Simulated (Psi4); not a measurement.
# BCl3 (boron trichloride): PBE0/6-311+G(d,p)

Aim: the energy change on altering one bond length of BCl3 (boron trichloride) at PBE0/6-311+G**, from 2 runs. 

The calculation is run with Psi4 1.11.

1 further run of the same task is left out (it didn't finish).

**What is known from experiment.**

Boron trichloride is a planar, trigonal molecule (D₃h) in which three equal B–Cl σ bonds are supplemented by π donation from chlorine into the otherwise empty boron p orbital.

The bond length from gas electron diffraction is 1.742 Å [6]. An older compiled value, 1.72 ± 0.01 Å [5], is short against the modern distance of about 1.74 Å, and the diffraction value is to be preferred. Being averaged over vibration, the latter exceeds the equilibrium distance by some thousandths of an ångström, which matters at the precision quoted.

The π system and the chlorine lone pairs appear in compiled ultraviolet photoelectron data for the gas. The first ionisation, from the in-plane lone-pair orbital 1a₂′, has an adiabatic energy of 11.64 ± 0.02 eV and a vertical energy of 11.73 ± 0.01 eV [4]. For the band assigned to 1e″, the out-of-plane lone pairs, the corresponding energies are 12.19 ± 0.04 and 12.39 ± 0.02 eV [4]; this assignment is disputed, and another study gives the band to the in-plane orbital 3e′. The π-bonding orbital 1a₂″ follows at 14.22 ± 0.02 eV adiabatic and 14.42 ± 0.01 eV vertical [4]. The vertical energies are the ones to set beside a calculation that keeps the cation at the neutral geometry; the adiabatic ones call for a relaxed cation.

The strength of the bonds is reflected in the enthalpy of formation of the gas from the elements, compiled as −96.5 kcal/mol at 298 K [1, 2]. The value of −403.76 kJ/mol in another reference work [3] is the same figure in other units, so the three entries are best counted as one.

Sources

[1] a printed reference work, on thermochemical data for barium, beryllium, bismuth, boron compounds
[2] a printed reference work, on standard thermodynamic properties of inorganic and organic compounds
[3] a printed reference work, on standard thermodynamic data of inorganic and organic substances
[4] a printed reference work, on ultraviolet photoelectron ionization energies of small molecules
[5] a printed reference work, on bond lengths and angles of inorganic molecules
[6] a printed reference work, on gas-phase structures of small inorganic molecules

The runs below aren't set against these values.

## 1. The structure to begin with

BCl3: 4 atoms, total charge 0, spin state singlet. SMILES: `ClB(Cl)Cl`. The coordinates come from a PBE0-D4/def2-TZVP relaxation.

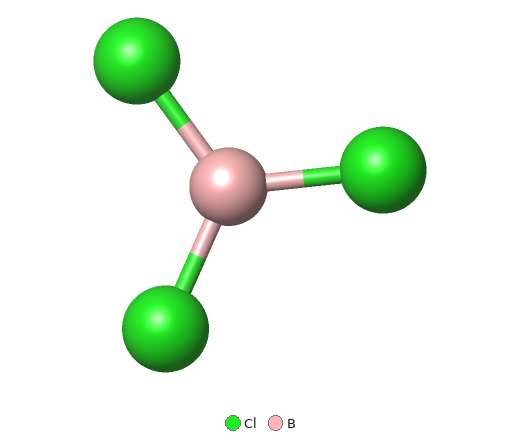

The structure, seen from a chosen angle (chlorine green, boron pink).

## 2. A single-point energy at PBE0/6-311+G(d,p)

bcl3.xyz

```xyz
4
BCl3
Cl    -0.257920     0.516440     1.638340
B      0.000000     0.000000    -0.000010
Cl     0.942010    -1.423060    -0.324000
Cl    -0.684100     0.906610    -1.314320
```

bcl3_ase.py

```python
import numpy as np
from ase.calculators.psi4 import Psi4
from ase.io import read

mol = read('bcl3.xyz')
calc = Psi4(atoms=mol, method='pbe0', basis='6-311+G**', memory='2200MB', num_threads=1, charge=0, multiplicity=1, label='psi4-calc')
calc.psi4.set_options({'puream': True, 'e_convergence': 1e-09, 'd_convergence': 1e-08, 'scf_type': 'pk', 'dft_radial_points': 99, 'dft_spherical_points': 590})
mol.calc = calc

print(f'energy: {mol.get_potential_energy():.6f} eV')
```

Run with:

```console
python bcl3_ase.py
```

psi4-calc.dat:

```text
=> Loading Basis Set <=

    Name: 6-311+G**
    Role: ORBITAL
    Keyword: BASIS

         ---------------------------------------------------------
                                   SCF
                              RKS Reference
                        1 Threads,   2098 MiB Core
         ---------------------------------------------------------

  ==> Geometry <==

    Molecular point group: c1
    Full point group: C1

    Geometry (in Angstrom), charge = 0, multiplicity = 1:

       Center              X                  Y                   Z               Mass
    ------------   -----------------  -----------------  -----------------  -----------------
         CL          -0.257916983256     0.516443016744     1.638334916278    34.968852682000
         B            0.000003016744     0.000003016744    -0.000015083722    11.009305360000
         CL           0.942013016744    -1.423056983256    -0.324005083722    34.968852682000
         CL          -0.684096983256     0.906613016744    -1.314325083722    34.968852682000

  Running in c1 symmetry.

  Rotational constants: A =      0.10651  B =      0.10651  C =      0.05325 [cm^-1]
  Rotational constants: A =   3193.14334  B =   3193.02928  C =   1596.54315 [MHz]
  Nuclear repulsion =  230.173161754506793

  Charge       = 0
  Multiplicity = 1
  Electrons    = 56
  Nalpha       = 28
  Nbeta        = 28

  ==> Algorithm <==

  SCF Algorithm Type is PK.
  DIIS enabled.
  MOM disabled.
  Fractional occupation disabled.
  Guess Type is SAD.
  Energy threshold   = 1.00e-09
  Density threshold  = 1.00e-08
  Integral threshold = 1.00e-12

  ==> Primary Basis <==

  Basis Set: 6-311+G**
    Blend: 6-311+G**
    Number of shells: 52
    Number of basis functions: 112
    Number of Cartesian functions: 116
    Spherical Harmonics?: true
    Max angular momentum: 2

  ==> DFT Potential <==

   => LibXC <=

    Version 7.1.2

   => Composite Functional: PBE0 <=

    PBE0 Hyb-GGA Exchange-Correlation Functional

    Deriv               =              1
    GGA                 =           TRUE
    Meta                =          FALSE

    Exchange Hybrid     =           TRUE
    MP2 Hybrid          =          FALSE

   => Exchange Functionals <=

    0.7500   Perdew, Burke & Ernzerhof

   => Exact (HF) Exchange <=

    0.2500               HF

   => Correlation Functionals <=

    1.0000   Perdew, Burke & Ernzerhof

   => LibXC Density Thresholds  <==

    XC_HYB_GGA_XC_PBEH:  1.00E-15

   => Molecular Quadrature <=

    Radial Scheme          =       TREUTLER
    Pruning Scheme         =           NONE
    Nuclear Scheme         =       TREUTLER

    Blocking Scheme        =         OCTREE
    BS radius alpha        =              1
    Pruning alpha          =              1
    Radial Points          =             99
    Spherical Points       =            590
    Total Points           =         226668
    Total Blocks           =           1802
    Max Points             =            256
    Max Functions          =             96
    Weights Tolerance      =       1.00E-15

  ==> Integral Setup <==

  Using in-core PK algorithm.
   Calculation information:
      Number of atoms:                   4
      Number of AO shells:              52
      Number of primitives:             97
      Number of atomic orbitals:       116
      Number of basis functions:       112

      Integral cutoff                 1.00e-12
      Number of threads:                 1

  Performing in-core PK
  Using 40049912 doubles for integral storage.
  We computed 761107 shell quartets total.
  Whereas there are 950131 unique shell quartets.

  ==> DiskJK: Disk-Based J/K Matrices <==

    J tasked:                  Yes
    K tasked:                  Yes
    wK tasked:                  No
    Memory [MiB]:             1200
    Schwarz Cutoff:          1E-12

  Cached 50.0% of DFT collocation blocks in 0.259 [GiB].

  Minimum eigenvalue in the overlap matrix is 2.5430155089E-03.
  Reciprocal condition number of the overlap matrix is 3.5807293628E-04.
    Using symmetric orthogonalization.

  ==> Pre-Iterations <==

  SCF Guess: Superposition of Atomic Densities via on-the-fly atomic UHF (no occupation information).

   -------------------------
    Irrep   Nso     Nmo
   -------------------------
     A        112     112
   -------------------------
    Total     112     112
   -------------------------

  ==> Iterations <==

                        Total Energy        Delta E     RMS |[F,P]|

   @RKS iter SAD: -1405.06174040089400   -1.40506e+03   0.00000e+00
   @RKS iter   1: -1405.06601056602335   -4.27017e-03   3.39079e-03 DIIS/ADIIS
   @RKS iter   2: -1405.07829433610959   -1.22838e-02   2.74408e-03 DIIS/ADIIS
   @RKS iter   3: -1405.12164644525296   -4.33521e-02   7.14158e-04 DIIS/ADIIS
   @RKS iter   4: -1405.12491967600090   -3.27323e-03   5.38665e-05 DIIS
   @RKS iter   5: -1405.12493824915259   -1.85732e-05   6.93253e-06 DIIS
   @RKS iter   6: -1405.12493857556910   -3.26417e-07   8.00540e-07 DIIS
   @RKS iter   7: -1405.12493858125481   -5.68571e-09   9.77182e-08 DIIS
   @RKS iter   8: -1405.12493858133212   -7.73070e-11   6.10587e-09 DIIS
  Energy and wave function converged.

  ==> Post-Iterations <==

   Electrons on quadrature grid:
      Ntotal   =   56.0000003116 ; deviation = 3.116e-07

    Orbital Energies [Eh]
    ---------------------

    Doubly Occupied:

       1A   -101.754862     2A   -101.754858     3A   -101.754858
       4A     -9.566441     5A     -9.566438     6A     -9.566404
       7A     -7.300859     8A     -7.300855     9A     -7.300854
      10A     -7.295619    11A     -7.295615    12A     -7.295614
      13A     -7.293644    14A     -7.293640    15A     -7.293639
      16A     -6.936239    17A     -0.928026    18A     -0.876299
      19A     -0.876294    20A     -0.553845    21A     -0.479471
      22A     -0.479469    23A     -0.432260    24A     -0.371736
      25A     -0.371734    26A     -0.365785    27A     -0.365782
      28A     -0.337191

    Virtual:

      29A     -0.064921    30A     -0.003185    31A      0.034624
      32A      0.034625    33A      0.043420    34A      0.050332
      35A      0.072392    36A      0.072394    37A      0.093947
      38A      0.097296    39A      0.097296    40A      0.132199
      41A      0.137002    42A      0.137005    43A      0.139082
      44A      0.149359    45A      0.149365    46A      0.152995
      47A      0.180692    48A      0.180693    49A      0.346338
      50A      0.346343    51A      0.361081    52A      0.425302
      53A      0.453430    54A      0.463064    55A      0.463065
      56A      0.474022    57A      0.474025    58A      0.499025
      59A      0.522432    60A      0.533147    61A      0.533150
      62A      0.556464    63A      0.556467    64A      0.804271
      65A      0.804275    66A      0.813085    67A      0.847411
      68A      0.849136    69A      0.849139    70A      0.876160
      71A      0.889922    72A      0.889928    73A      0.910100
      74A      0.910105    75A      0.917224    76A      0.949062
      77A      1.034968    78A      1.240554    79A      1.240566
      80A      1.275238    81A      1.275243    82A      1.422081
      83A      1.546848    84A      1.546853    85A      1.789206
      86A      2.258968    87A      2.269742    88A      2.269744
      89A      2.269901    90A      2.269919    91A      2.331181
      92A      2.355183    93A      2.355188    94A      2.529604
      95A      2.534638    96A      2.534649    97A      9.678355
      98A      9.836369    99A      9.836378   100A     14.167069
     101A     25.876297   102A     25.882377   103A     25.882384
     104A     26.046466   105A     26.060897   106A     26.060903
     107A     26.298033   108A     26.298040   109A     26.522818
     110A    215.874101   111A    216.035821   112A    216.035831

    Final Occupation by Irrep:
              A
    DOCC [    28 ]
    NA   [    28 ]
    NB   [    28 ]

  @RKS Final Energy: -1405.12493858133212

   => Energetics <=

    Nuclear Repulsion Energy =            230.1731617545067934
    One-Electron Energy =               -2397.4051792155059957
    Two-Electron Energy =                 828.8218883344760570
    DFT Exchange-Correlation Energy =     -66.7148094548092274
    Empirical Dispersion Energy =           0.0000000000000000
    VV10 Nonlocal Energy =                  0.0000000000000000
    Total Energy =                      -1405.1249385813321169

Computation Completed

Properties will be evaluated at   0.000000,   0.000000,   0.000000 [a0]

Properties computed using the SCF density matrix

 Multipole Moments:

 ------------------------------------------------------------------------------------
     Multipole            Electronic (a.u.)      Nuclear  (a.u.)        Total (a.u.)
 ------------------------------------------------------------------------------------

 L = 1.  Multiply by 2.5417464519 to convert [e a0] to [Debye]
 Dipole X            :         -0.0000208           -0.0000020           -0.0000228
 Dipole Y            :          0.0000365           -0.0000020            0.0000345
 Dipole Z            :         -0.0000532            0.0000100           -0.0000432
 Magnitude           :                                                    0.0000598

 ------------------------------------------------------------------------------------

	total time  =         12 seconds =       0.20 minutes
```

On the terminal:

```text
energy: -38235.397116 eV
```

Run time: 14 s. Hardware: 1 thread of Intel Xeon Platinum 8259CL at 2.50GHz (Skylake/Cascade Lake), shared host; peak memory 0.79 GiB.

(Continued in part 2 of 2.)
